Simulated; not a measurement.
# SiH4 (silane): wB97M-V/3-21G

What is the energy change on altering one bond length of SiH4 (silane) at wB97M-V/3-21G? 

The calculation is run with an electronic-structure code.

53 further runs of the same task are left out: 2 that didn't finish, 51 set aside as unsound or not needed.

**What is known from experiment.**

All values here are for the gas-phase molecule and come from reference works, so they suit general comparison rather than fine tests. The Si–H bond length is given as 1.480 ± 0.005 Å [3], with 1.479 Å [1] and 1.481 Å [2] beside it.

The vibrational fundamentals include the symmetric stretch ν₁ (a₁) at 2187.0 cm⁻¹, the antisymmetric stretch ν₃ (t₂) at 2190.6 cm⁻¹ and the bend ν₄ (t₂) at 914.2 cm⁻¹ [7]. Anharmonicity puts the observed stretches roughly 80 cm⁻¹ below harmonic frequencies, far more than the gap between the two.

The standard enthalpy of formation of the gas is 34.3 kJ/mol [4]; another compilation gives 8.2 kcal/mol at 298.15 K [6], which is the same value within rounding. Relative to a static reaction energy from solid silicon and H₂, zero-point motion raises the enthalpy by about 20 kJ/mol, and thermal terms at room temperature lower it by about 10 kJ/mol.

The first ionisation energy is 11.00 ± 0.02 eV [10]. This corresponds to the adiabatic threshold; vertical ionisation lies more than 1 eV higher, because the cation distorts strongly from the tetrahedral shape.

For the Si 2p core level, Rydberg series limits in soft X-ray absorption lie at 107.2 eV (2p₃/₂) and 107.8 eV (2p₁/₂) [9]. The difference of 0.6 eV is the spin-orbit splitting. Photoelectron spectroscopy gives a Si 2p binding energy of 107.1 eV [12], slightly below both limits.

Gas-kinetic measurements give Arrhenius activation energies for hydrogen abstraction. For attack by CF₃ they are 4.9 kcal/mol with SiH₄ and 6.0 kcal/mol with SiD₄; for CH₃ they are 6.9 and 8.2 kcal/mol [8]. Deuteration thus raises the activation energy by 1.1 and 1.3 kcal/mol, in the direction expected from the lower zero-point energy of the Si–D bond. These are fitted rate parameters, not classical barrier heights.

The remaining values are less secure. The bend ν₂ (e) is listed at 974.6 cm⁻¹ [7], a little above the usual value of about 970 cm⁻¹. Stretching frequencies of 2180 cm⁻¹ (symmetric) and 2183 cm⁻¹ (antisymmetric) [1] are old and several cm⁻¹ too low. A formation enthalpy of 30.54 kJ/mol [5] is likewise an older figure, below the now usual 34 kJ/mol. The average dipole polarizability of 5.44 × 10⁻²⁴ cm³ [11] is unusually high, the usual value being about 4.8 × 10⁻²⁴ cm³.

Sources

[1] a printed reference work, on XH stretching frequencies of simple hydrides
[2] a printed reference work, on equilibrium geometries of small hydride molecules
[3] a printed reference work, on bond lengths and angles of inorganic molecules
[4] a printed reference work, on standard thermodynamic data of inorganic substances
[5] a printed reference work, on standard thermochemical data of inorganic and organic substances
[6] a printed reference work, on standard thermochemical properties of inorganic compounds
[7] a printed reference work, on vibrational frequencies of small polyatomic molecules
[8] a printed reference work, on gas-phase hydrogen abstraction by radicals from silanes
[9] a printed reference work, on synchrotron absorption and photoionization spectroscopy of molecules
[10] a printed reference work, on ionisation energies of gas-phase atoms and small molecules
[11] a printed reference work, on average electric dipole polarizabilities of molecules
[12] a printed reference work, on core-level binding energies from photoelectron spectroscopy

This is context; the session makes no direct comparison.

## Step 1: The system as given

The species is SiH4 (5 atoms), meant as a singlet with charge 0. SMILES: `[SiH4]`. Geometry: relaxed at PBE0-D4/def2-TZVP.

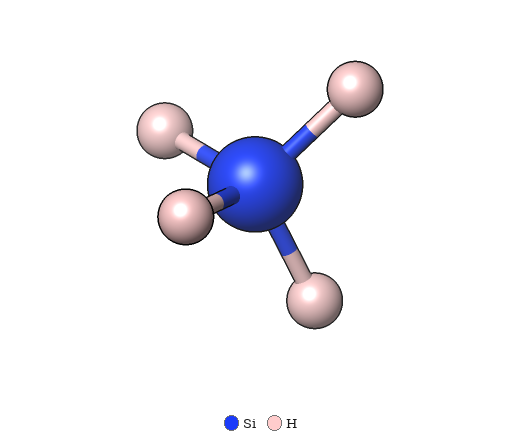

Viewed from a chosen angle; silicon blue, hydrogen pink.

## Step 2: A single-point energy at wB97M-V/3-21G

Input file run.yaml:

```yaml
crystal:
  periodic: [false, false, false]
  atoms:
    - {symbol: Si, position_ang: [-0.000000, 0.000000, -0.000100]}
    - {symbol: H, position_ang: [0.967600, -0.688400, 0.890900]}
    - {symbol: H, position_ang: [-1.331000, 0.044900, 0.656000]}
    - {symbol: H, position_ang: [-0.105100, -0.740300, -1.282600]}
    - {symbol: H, position_ang: [0.468500, 1.383800, -0.264200]}
basis:
  gaussian: {orbitals: 3-21G.json}
hamiltonian: {xc: {name: wB97M-V}}
accuracy: high
```

The basis set 3-21G is read from a file made from the Basis Set Exchange's data (not shown).

On the command line:

```sh
$ dft run run.yaml --threads 1 --pin off --max-ram 2610MiB --events-out events.jsonl --progress --plain --runs-dir runs
```

Output:

```text
Warning: RAYON_NUM_THREADS=1 ignored (pool sized by the plan → 1); use --threads N
Functional definition: wB97M-V
  name "wB97M-V"
  parameter omega = 0.3/bohr
  parameter cx = 0.15
  parameter cx01 = 1.007
  parameter cx10 = 0.259
  parameter css00 = 0.443
  parameter css04 = -1.437
  parameter css10 = -4.535
  parameter css20 = -3.390
  parameter css43 = 4.278
  parameter cos00 = 1.000
  parameter cos10 = 1.358
  parameter cos20 = 2.924
  parameter cos21 = -8.812
  parameter cos60 = -1.390
  parameter cos61 = 9.142
  parameter b = 6.0
  parameter c = 0.01
  gx(w, u) = 1 - cx + cx01*u + cx10*w
  gss(w, u) = css00 + css04*u^4 + css10*w + css20*w^2 + css43*w^4*u^3
  gos(w, u) = cos00 + cos10*w + (cos20 + cos21*u)*w^2 + (cos60 + cos61*u)*w^6
  exchange = spin_sum(e_x_unif_sr(omega)*gx(b97_w, b97_u_x)) + cx*exact_x_sr(omega) + exact_x_lr(omega)
  correlation = spin_sum(e_c_pw_mod_same_spin*gss(b97_w, b97_u_same))
      + integral(e_c_pw_mod_opposite_spin*gos(b97_w_opposite, b97_u_opposite)) + vv10(b, c)
426 factors; integrals over basis functions are off by at most 2.7e-9 eV
175 factors; integrals over basis functions are off by at most 1.8e-9 eV
mean field evaluation 1: about -7898.8527 eV, gradient 3.8e0 eV
mean field evaluation 2: about -7898.9164 eV, gradient 8.0e-1 eV
mean field evaluation 4: about -7898.9090 eV, gradient 2.2e-1 eV
mean field evaluation 8: about -7898.9092 eV, gradient 2.6e-4 eV
mean field -7898.90916159 eV, -290.2795576155 hartree, gradient 8.5e-9 eV, S^2 0.000000; 0 other end points of the search recorded, 0 dependent functions left out
reference -7898.90916490 eV, -290.2795577370 hartree; 9, 9 occupied and 12, 12 virtual orbitals, 426 factors
Total energy: -7898.90916490 eV, -290.2795577370 hartree
```

Wall time 11 s (1 thread of Arm Neoverse V1, shared host); peak memory 0.23 GiB.

## Step 3: The distorted shape

Input file job.yaml:

```yaml
crystal:
  periodic: [false, false, false]
  atoms:
    - symbol: Si
      position_ang: [-0.241871, 0.172079, -0.222823]
    - symbol: H
      position_ang: [0.967600, -0.688400, 0.890900]
    - symbol: H
      position_ang: [-1.572871, 0.216979, 0.433277]
    - symbol: H
      position_ang: [-0.346971, -0.568221, -1.505323]
    - symbol: H
      position_ang: [0.226629, 1.555879, -0.486923]
basis:
  gaussian:
    orbitals: 3-21G.json
total_charge: 0
hamiltonian:
  xc: {name: wB97M-V}
accuracy: high
```

The basis set 3-21G is read from a file made from the Basis Set Exchange's data (not shown).

On the command line:

```sh
$ dft run job.yaml --threads 1 --pin off --max-ram 2610MiB --events-out events.jsonl --progress --plain --runs-dir runs
```

Output, cut to the lines that bear on the results:

```text
Warning: RAYON_NUM_THREADS=1 ignored (pool sized by the plan → 1); use --threads N
[... 2 set-up lines as earlier in the session ...]
[...]
  gx(w, u) = 1 - cx + cx01*u + cx10*w
  gss(w, u) = css00 + css04*u^4 + css10*w + css20*w^2 + css43*w^4*u^3
  gos(w, u) = cos00 + cos10*w + (cos20 + cos21*u)*w^2 + (cos60 + cos61*u)*w^6
[...]
      + integral(e_c_pw_mod_opposite_spin*gos(b97_w_opposite, b97_u_opposite)) + vv10(b, c)
423 factors; integrals over basis functions are off by at most 2.7e-9 eV
174 factors; integrals over basis functions are off by at most 1.9e-9 eV
[...]
mean field -7898.19078022 eV, -290.2531575871 hartree, gradient 3.5e-8 eV, S^2 0.000000; 0 other end points of the search recorded, 0 dependent functions left out
reference -7898.19078355 eV, -290.2531577094 hartree; 9, 9 occupied and 12, 12 virtual orbitals, 423 factors
Total energy: -7898.19078355 eV, -290.2531577094 hartree
```

Run time: 9.9 s. Hardware: 1 thread of Arm Neoverse V1, shared host; peak memory 0.22 GiB.

## Step 4: Results

At wB97M-V/3-21G:

| quantity | value |
| --- | --- |
| first shape: total energy | -290.27956 Eh |
| distorted shape: total energy | -290.25316 Eh |
| energy change with the Si1–H2 bond stretched from 1.485 to 1.856 Å | 0.718 eV |

**Reading.** With the Si1–H2 bond stretched from 1.485 to 1.856 Å the energy rises by 0.72 eV (69.3 kJ/mol). The first shape isn't relaxed at this level, so the change isn't measured from a minimum.
